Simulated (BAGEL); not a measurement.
# SiH (SMILES [SiH]) at FCI/STO-3G (density fitting with cc-pvqz-jkfit)

Aim: the vertical doublet–quartet gap of SiH at FCI/STO-3G (density fitting with cc-pvqz-jkfit), from 2 runs. 

Program for the calculation: BAGEL 1.2.2.

9 further runs of the same task are left out: 2 that didn't finish, 7 set aside as unsound or not needed.

**Experimental background.**

Silylidyne, SiH: measured properties of the free radical

All values refer to the gas-phase diatomic molecule and, apart from the plasma measurement, describe its ground state. All are taken from reference works.

Electronic spectroscopy gives the rotational constant of the X ²Π state, B_e = 7.500 cm⁻¹ [5]. For ²⁸SiH this constant corresponds to the compiled bond lengths, which are 1.520 Å [2] and 1.521 Å [3].

For the vibration, molecular spectroscopy gives a harmonic wavenumber ω_e of 2045 cm⁻¹ for ²⁸SiH [4], while another compilation has 2041.8 cm⁻¹ [2]. Both are harmonic constants, so they compare directly with a calculated harmonic frequency and not with an anharmonic fundamental.

Laser-induced fluorescence detects the radical in silane or disilane plasmas, where it is excited from X ²Π to A ²Δ at 413 nm [6]. This corresponds to a photon energy of about 3.0 eV.

The compiled dissociation energy D₀ is 3.06 eV [4]. It is counted from the lowest vibrational level, so a well depth calculated without zero-point energy should be larger by roughly 0.13 eV, which far exceeds the last digit quoted.

Compiled thermochemical data give an enthalpy of formation from the elements of 376.6 ± 8.4 kJ/mol at 298 K [1]. That uncertainty, nearly 0.1 eV, limits how closely the value can test a calculated energy.

Sources

[1] a printed reference work, on enthalpies of formation of free radicals
[2] a printed reference work, on ab initio calculations of small molecule properties
[3] a printed reference work, on bond force constants and lengths of diatomic molecules
[4] a printed reference work, on spectroscopic constants of diatomic molecules
[5] a printed reference work, on spectroscopic constants of diatomic molecules
[6] a printed reference work, on laser-induced fluorescence detection of plasma species

The runs below aren't set against these values.

## (1) Starting point

SiH has 2 atoms, charge 0, and is taken as a doublet. SMILES: `[SiH]`. The shape is that of a PBE0-D4/def2-TZVP optimisation.

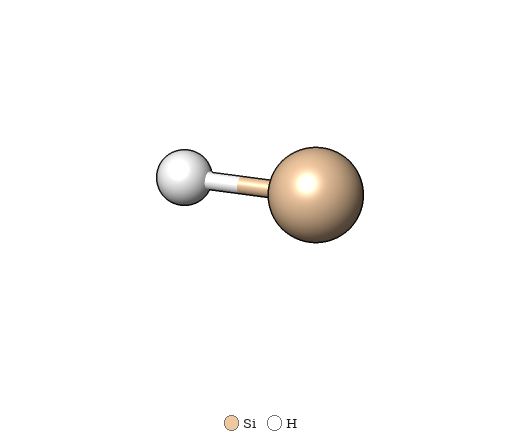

The structure, seen from a chosen angle (silicon light orange, hydrogen white).

## (2) A single-point energy at FCI/STO-3G (density fitting with cc-pvqz-jkfit)

File calc.json:

```json
{ "bagel" : [

{
  "title" : "molecule",
  "basis" : "sto-3g",
  "df_basis" : "cc-pvqz-jkfit",
  "angstrom" : "true",
  "geometry" : [
    { "atom" : "Si", "xyz" : [    0.000000,    0.000000,   -0.007580 ] },
    { "atom" : "H", "xyz" : [    0.000000,    0.000000,    1.524140 ] }
  ]
},
{ "title" : "hf", "charge" : 1 },
{ "title" : "fci", "nstate" : 1, "ncore" : 5, "nspin" : 1 }

]}
```

Started as:

```sh
BAGEL_NUM_THREADS=1 BAGEL calc.json > calc.out
```

The program printed:

```text
* using 1 threads per process

  ===============================================================
  ===============================================================

  *** Geometry ***

  { "atom" : "Si", "xyz" : [      0.000000,      0.000000,     -0.014324 ] },
  { "atom" : "H", "xyz" : [      0.000000,      0.000000,      2.880207 ] },

  Number of auxiliary basis functions:      199

  Since a DF basis is specified, we compute 2- and 3-index integrals:
    o Being stored without compression. Storage requirement is 0.000 GB

  Number of basis functions:       10
  Number of electrons      :       15

    * METHOD: MOLECULE                             0.02

  *** RHF ***

  === Nuclear Repulsion ===
     4.8367070675

      * DIIS with orbital gradients will be used.

  === RHF iteration (sto-3g) ===
      0       -285.88589245          0.02064524           0.00
      1       -285.90646120          0.00159411           0.00
      2       -285.90653786          0.00018797           0.00
      3       -285.90653933          0.00001938           0.00
      4       -285.90653936          0.00000091           0.00
      5       -285.90653936          0.00000002           0.00
      6       -285.90653936          0.00000000           0.00
    * SCF iteration converged.

    * Permanent dipole moment:
           (    0.000000,     0.000000,    -0.138300) a.u.

    * METHOD: HF                                   0.02

  ---------------------------
        FCI calculation
  ---------------------------

  Performs exactly the same way as Knowles & Handy 1984 CPL

  o alpha-beta strings
      length:            20
  o size of the space
      determinant space:  100
      spin-adapted space: 75

  o single displacement lists (alpha)
      length:            90
  o single displacement lists (beta)
      length:            80

     guess   0:   closed 11...                open ..1..

  === FCI iteration ===

      0  0      -286.04642823     2.10e-02      0.00
      1  0      -286.08858549     5.04e-03      0.00
      2  0      -286.09100614     1.21e-03      0.00
      3  0      -286.09112098     1.86e-04      0.00
      4  0      -286.09112422     4.06e-05      0.00
      5  0      -286.09112439     1.02e-05      0.00
      6  0      -286.09112440     2.11e-06      0.00
      7  0      -286.09112440     4.39e-07      0.00
      8  0      -286.09112440     7.46e-08      0.00
      9  0      -286.09112440     1.44e-08      0.00
     10  0      -286.09112440     1.82e-09      0.00
     11  0      -286.09112440     2.62e-10      0.00
     12  0 *    -286.09112440     1.69e-11      0.00

     * ci vector, state   0, <S^2> = 0.7500
       22a..     0.9748569950
       2.a.2     0.1002254100
       2.a2.     0.0796795538
       2aa.b    -0.0725532233
       .2a2.     0.0714842326
       aba2.    -0.0657761965
       2ba.a     0.0654784506
       baa2.    -0.0630243936
       a2a.b    -0.0527189401

    * METHOD: FCI                                  0.00

  ===============================================================
```

Run time: 0.2 s. Hardware: 1 thread of Arm Neoverse V2, shared host.

## (3) The quartet at the same level

File fci.json:

```json
{ "bagel": [

{
  "title": "molecule",
  "basis": "sto-3g",
  "df_basis": "cc-pvqz-jkfit",
  "angstrom": true,
  "geometry": [
    { "atom": "Si", "xyz": [       0.000000,       0.000000,      -0.007580 ] },
    { "atom": "H", "xyz": [       0.000000,       0.000000,       1.524140 ] }
  ]
},

{
  "title": "hf",
  "charge": 1
},

{
  "title": "fci",
  "nstate": 1,
  "ncore": 5,
  "nspin": 3
}

]}
```

Started as:

```sh
BAGEL_NUM_THREADS=1 BAGEL fci.json > fci.out
```

The program printed:

```text
* using 1 threads per process

  ===============================================================
  ===============================================================

  *** Geometry ***

  { "atom" : "Si", "xyz" : [      0.000000,      0.000000,     -0.014324 ] },
  { "atom" : "H", "xyz" : [      0.000000,      0.000000,      2.880207 ] },

  Number of auxiliary basis functions:      199

  Since a DF basis is specified, we compute 2- and 3-index integrals:
    o Being stored without compression. Storage requirement is 0.000 GB

  Number of basis functions:       10
  Number of electrons      :       15

    * METHOD: MOLECULE                             0.02

  *** RHF ***

  === Nuclear Repulsion ===
     4.8367070675

      * DIIS with orbital gradients will be used.

  === RHF iteration (sto-3g) ===
      0       -285.88589245          0.02064524           0.00
      1       -285.90646120          0.00159411           0.00
      2       -285.90653786          0.00018797           0.00
      3       -285.90653933          0.00001938           0.00
      4       -285.90653936          0.00000091           0.00
      5       -285.90653936          0.00000002           0.00
      6       -285.90653936          0.00000000           0.00
    * SCF iteration converged.

    * Permanent dipole moment:
           (    0.000000,     0.000000,    -0.138300) a.u.

    * METHOD: HF                                   0.02

  ---------------------------
        FCI calculation
  ---------------------------

  Performs exactly the same way as Knowles & Handy 1984 CPL

  o alpha-beta strings
      length:            10
  o size of the space
      determinant space:  25
      spin-adapted space: 24

  o single displacement lists (alpha)
      length:            40
  o single displacement lists (beta)
      length:            25

     guess   0:   closed 1....                open .111.

  === FCI iteration ===

      0  0      -285.96205339     4.09e-02      0.00
      1  0      -286.01618660     1.31e-02      0.00
      2  0      -286.01986593     2.73e-03      0.00
      3  0      -286.02029471     8.44e-04      0.00
      4  0      -286.02031599     1.04e-04      0.00
      5  0      -286.02031632     1.48e-05      0.00
      6  0      -286.02031633     1.49e-06      0.00
      7  0      -286.02031633     1.45e-07      0.00
      8  0 *    -286.02031633     7.66e-16      0.00

     * ci vector, state   0, <S^2> = 3.7500
       2aaa.     0.9497692566
       a2aa.    -0.2464926274
       aaaab     0.0834160167
       abaaa    -0.0821663175
       baaaa    -0.0741557900
       .aaa2     0.0691767151
       2.aaa    -0.0691267227
       a.aa2     0.0608650536

    * METHOD: FCI                                  0.00

  ===============================================================
```

Run time: 0.2 s. Hardware: 1 thread of Arm Neoverse V2, shared host.

## (4) What came out

Level: FCI/STO-3G (density fitting with cc-pvqz-jkfit), 5 core orbitals frozen.

| quantity | value |
| --- | --- |
| doublet: total energy | -286.09112 Eh |
| quartet: total energy | -286.02032 Eh |
| vertical energy of the quartet above the doublet | 1.927 eV |

What this shows: At this shape the quartet lies 1.93 eV (186 kJ/mol) above the doublet. In a minimal basis such a difference can be off by several eV, whatever the method.
